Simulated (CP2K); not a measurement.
**GeCl2 (SMILES Cl[Ge]Cl) at PM6**

Aim: the energy change on altering one bond length of GeCl2 at PM6, from 2 runs. 

The calculation is run with CP2K 2026.2.

1 further run of the same task is left out (it didn't finish).

**Experimental background.**

The values below come from reference works and concern the single bent molecule, in the gas except where a matrix is named.

Gas electron diffraction gives a Ge–Cl bond length of 2.183 Å and a Cl–Ge–Cl angle of 100.3° [2]. Both are thermal averages. Vibrational averaging makes the diffraction distance longer than the equilibrium distance r_e, by roughly 0.01 Å here, so it does not allow a direct test of r_e at the level of thousandths of an ångström.

For the ¹A₁ ground state in the gas, the symmetric stretch ν₁ is 391 cm⁻¹ and the bend ν₂ is 159 cm⁻¹ [3]. Raman spectra of the molecule isolated in solid N₂ at 5 K give ν₁ = 390 cm⁻¹ and ν₃ = 362 cm⁻¹ [4]. The ν₃ value thus belongs to a molecule perturbed by its host and is a looser guide to the free one.

The origin T₀₀ of the transition from ¹A₁ to the triplet ³B₁ lies at 22315.0 cm⁻¹ [3]. It connects vibrational ground levels, so its counterpart is an adiabatic singlet–triplet separation with zero-point energies included, not a vertical excitation.

The enthalpy of formation of the gas from the elements at 298 K is −171 ± 5 kJ/mol [1], which allows a check on energies only to within that margin.

Sources

[1] a printed reference work, on enthalpies of formation of free radicals
[2] a printed reference work, on gas-phase molecular structures, bond lengths and angles
[3] a printed reference work, on spectroscopy of triatomic heavy carbene analogs
[4] a printed reference work, on Raman vibrational frequencies of matrix-isolated small molecules

This is context; the session makes no direct comparison.

## Step 1: The molecule

GeCl2: 3 atoms, total charge 0, spin state singlet. As SMILES, `Cl[Ge]Cl`. The shape is that of a PBE0-D4/def2-TZVP optimisation.

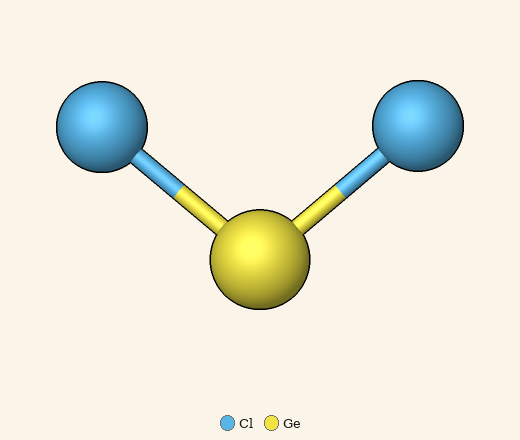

The structure, seen from a chosen angle (chlorine blue, germanium yellow).

## Step 2: The energy at PM6

File molecule.xyz:

```xyz
3

Cl    -0.065420    -1.681680     0.422740
Ge    -0.421210     0.067170    -0.832020
Cl     0.486630     1.614500     0.409270
```

File qs.inp:

```
&GLOBAL
  PROJECT qs
  RUN_TYPE ENERGY
  PRINT_LEVEL MEDIUM
&END
&FORCE_EVAL
  METHOD QUICKSTEP
  &DFT
    CHARGE 0
    MULTIPLICITY 1
    &QS
      METHOD PM6
      EPS_DEFAULT 1.0E-10
      &SE
        &COULOMB
          CUTOFF [angstrom] 50
          RC_RANGE [angstrom] 0
        &END
        &EXCHANGE
          CUTOFF [angstrom] 50
          RC_RANGE [angstrom] 0
        &END
      &END
    &END
    &POISSON
      PERIODIC NONE
      POISSON_SOLVER ANALYTIC
    &END
    &SCF
      SCF_GUESS ATOMIC
      EPS_SCF 1.0E-07
      MAX_SCF 80
      ADDED_MOS 2
      &DIAGONALIZATION
        ALGORITHM STANDARD
      &END
      &MIXING
        METHOD DIRECT_P_MIXING
        ALPHA 0.4
      &END
    &END
    # extra output
    &PRINT
      &MOMENTS
        PERIODIC F
        REFERENCE COM
        MAX_MOMENT 1
      &END
      &MO ON
        ENERGIES T
        OCCUPATION_NUMBERS T
        NDIGITS 6
        &EACH
          QS_SCF 0
        &END
        ADD_LAST NUMERIC
      &END
      &HIRSHFELD OFF
      &END
    &END
  &END
  &SUBSYS
    &CELL
      ABC [angstrom] 12.9 15.3 13.3
      PERIODIC NONE
    &END
    &TOPOLOGY
      COORD_FILE_NAME molecule.xyz
      COORD_FILE_FORMAT XYZ
      &CENTER_COORDINATES
      &END
    &END
  &END
&END
```

The run is started by

```sh
$ OMP_NUM_THREADS=1 cp2k.psmp -i qs.inp -o qs.out
```

Log:

```text
CP2K| version string:                                       CP2K version 2026.2
[...]
 GLOBAL| Method name                                                        CP2K
[...]
 GLOBAL| Run type                                                         ENERGY
[...]
                             - Atoms:                                          3
[...]
                             - Spherical basis functions:                     22
[...]
 Number of electrons:                                                         18
[...]
     1 P_Mix/Diag. 0.40E+00    0.0     0.87803786       -20.2915163420 -2.03E+01
[...]
    16 DIIS/Diag.  0.10E-06    0.0     0.00000009       -21.7162630847 -6.39E-14
  *** SCF run converged in    16 steps ***
  Core-core repulsion energy [eV]:                            501.05293584101628
  Core Hamiltonian energy [eV]:                              -941.12757897850986
  Two-electron integral energy [eV]:                         -301.70985517840921
  Electronic energy [eV]:                                   -1091.98250656771438
  Total energy [eV]:                                         -590.92957072669822
  Atomic reference energy [eV]:                               588.88668858652443
  Heat of formation [kcal/mol]:                               -47.10998504092310
[...]
 SE_DIPOLE| Moment [Debye]          1.26404421      -0.20202341       2.49701085
 SE_DIPOLE| Derivative [a.u.]       0.00000000       0.00000000       0.00000000
 ENERGY| Total FORCE_EVAL ( QS ) energy [hartree]            -21.716263084661897
[...]
```

It took 1.2 s on 1 thread of Intel Xeon at 2.70GHz, shared host; peak memory 0.26 GiB.

## Step 3: The distorted shape at the same level

File molecule.xyz:

```xyz
3

Cl     0.219208    -3.080741     1.426534
Ge    -0.421210     0.067170    -0.832020
Cl     0.486630     1.614500     0.409270
```

File job.inp:

```
&GLOBAL
  PROJECT_NAME job
  RUN_TYPE ENERGY
  PRINT_LEVEL MEDIUM
&END GLOBAL

&FORCE_EVAL
  METHOD QUICKSTEP
  &DFT
    &QS
      METHOD PM6
      EPS_DEFAULT 1.0E-10
      &SE
        &COULOMB
          CUTOFF [angstrom] 50
          RC_RANGE [angstrom] 0
        &END COULOMB
        &EXCHANGE
          CUTOFF [angstrom] 50
          RC_RANGE [angstrom] 0
        &END EXCHANGE
      &END SE
    &END QS
    &POISSON
      PERIODIC NONE
      POISSON_SOLVER ANALYTIC
    &END POISSON
    &SCF
      SCF_GUESS ATOMIC
      EPS_SCF 1.0E-07
      MAX_SCF 80
      ADDED_MOS 2
      &DIAGONALIZATION
        ALGORITHM STANDARD
      &END DIAGONALIZATION
      &MIXING
        METHOD DIRECT_P_MIXING
        ALPHA 0.4
      &END MIXING
    &END SCF
    ! extra output
    &PRINT
      &MOMENTS
        PERIODIC F
        REFERENCE COM
        MAX_MOMENT 1
      &END MOMENTS
      &MO ON
        ENERGIES T
        OCCUPATION_NUMBERS T
        NDIGITS 6
        &EACH
          QS_SCF 0
        &END EACH
        ADD_LAST NUMERIC
      &END MO
      &HIRSHFELD OFF
      &END HIRSHFELD
    &END PRINT
  &END DFT
  &SUBSYS
    ! box in angstrom
    &CELL
      ABC 12.9 16.7 14.3
      PERIODIC NONE
    &END CELL
    &TOPOLOGY
      COORD_FILE_NAME molecule.xyz
      COORD_FILE_FORMAT XYZ
      &CENTER_COORDINATES
      &END CENTER_COORDINATES
    &END TOPOLOGY
  &END SUBSYS
&END FORCE_EVAL
```

The run is started by

```sh
$ OMP_NUM_THREADS=1 cp2k.psmp job.inp > job.out
```

Log:

```text
CP2K| version string:                                       CP2K version 2026.2
[...]
 GLOBAL| Method name                                                        CP2K
[...]
 GLOBAL| Run type                                                         ENERGY
[...]
                             - Atoms:                                          3
[...]
                             - Spherical basis functions:                     22
[...]
 Number of electrons:                                                         18
[...]
     1 P_Mix/Diag. 0.40E+00    0.0     0.93706295       -20.3876934752 -2.04E+01
[...]
    25 DIIS/Diag.  0.87E-07    0.0     0.00000007       -21.5924515763 -5.33E-14
  *** SCF run converged in    25 steps ***
  Core-core repulsion energy [eV]:                            388.71103484681356
  Core Hamiltonian energy [eV]:                              -949.79078189704694
  Two-electron integral energy [eV]:                          -52.96148239334085
  Electronic energy [eV]:                                    -976.27152309371741
  Total energy [eV]:                                         -587.56048824690390
  Atomic reference energy [eV]:                               588.88668858652443
  Heat of formation [kcal/mol]:                                30.58290878957867
[...]
 SE_DIPOLE| Moment [Debye]          3.46927510     -11.84146219      10.53508074
 SE_DIPOLE| Derivative [a.u.]       0.00000000       0.00000000       0.00000000
 ENERGY| Total FORCE_EVAL ( QS ) energy [hartree]            -21.592451576303695
[...]
```

It took 1.1 s on 1 thread of Intel Xeon at 2.70GHz, shared host; peak memory 0.26 GiB.

## Step 4: Results

At PM6:

| quantity | value |
| --- | --- |
| first shape: total energy | -21.71626 Eh |
| first shape: dipole moment | 2.81 D |
| first shape: HOMO energy | -9.86 eV |
| first shape: LUMO energy | -1.77 eV |
| first shape: HOMO–LUMO gap | 8.09 eV |
| first shape: heat of formation | -47.1 kcal/mol |
| distorted shape: total energy | -21.59245 Eh |
| distorted shape: dipole moment | 16.22 D |
| distorted shape: HOMO energy | -7.86 eV |
| distorted shape: LUMO energy | -3.25 eV |
| distorted shape: HOMO–LUMO gap | 4.61 eV |
| distorted shape: heat of formation | 30.6 kcal/mol |
| energy change with the Cl1–Ge2 bond stretched from 2.182 to 3.927 Å | 3.369 eV |

What this shows: One bond (distorted shape) is far stretched, which a spin-restricted single reference describes badly. With the Cl1–Ge2 bond stretched from 2.182 to 3.927 Å the energy rises by 3.37 eV (325 kJ/mol). The first shape isn't relaxed at this level, so the change isn't measured from a minimum. A restricted reference can't describe the breaking bond well at this length.
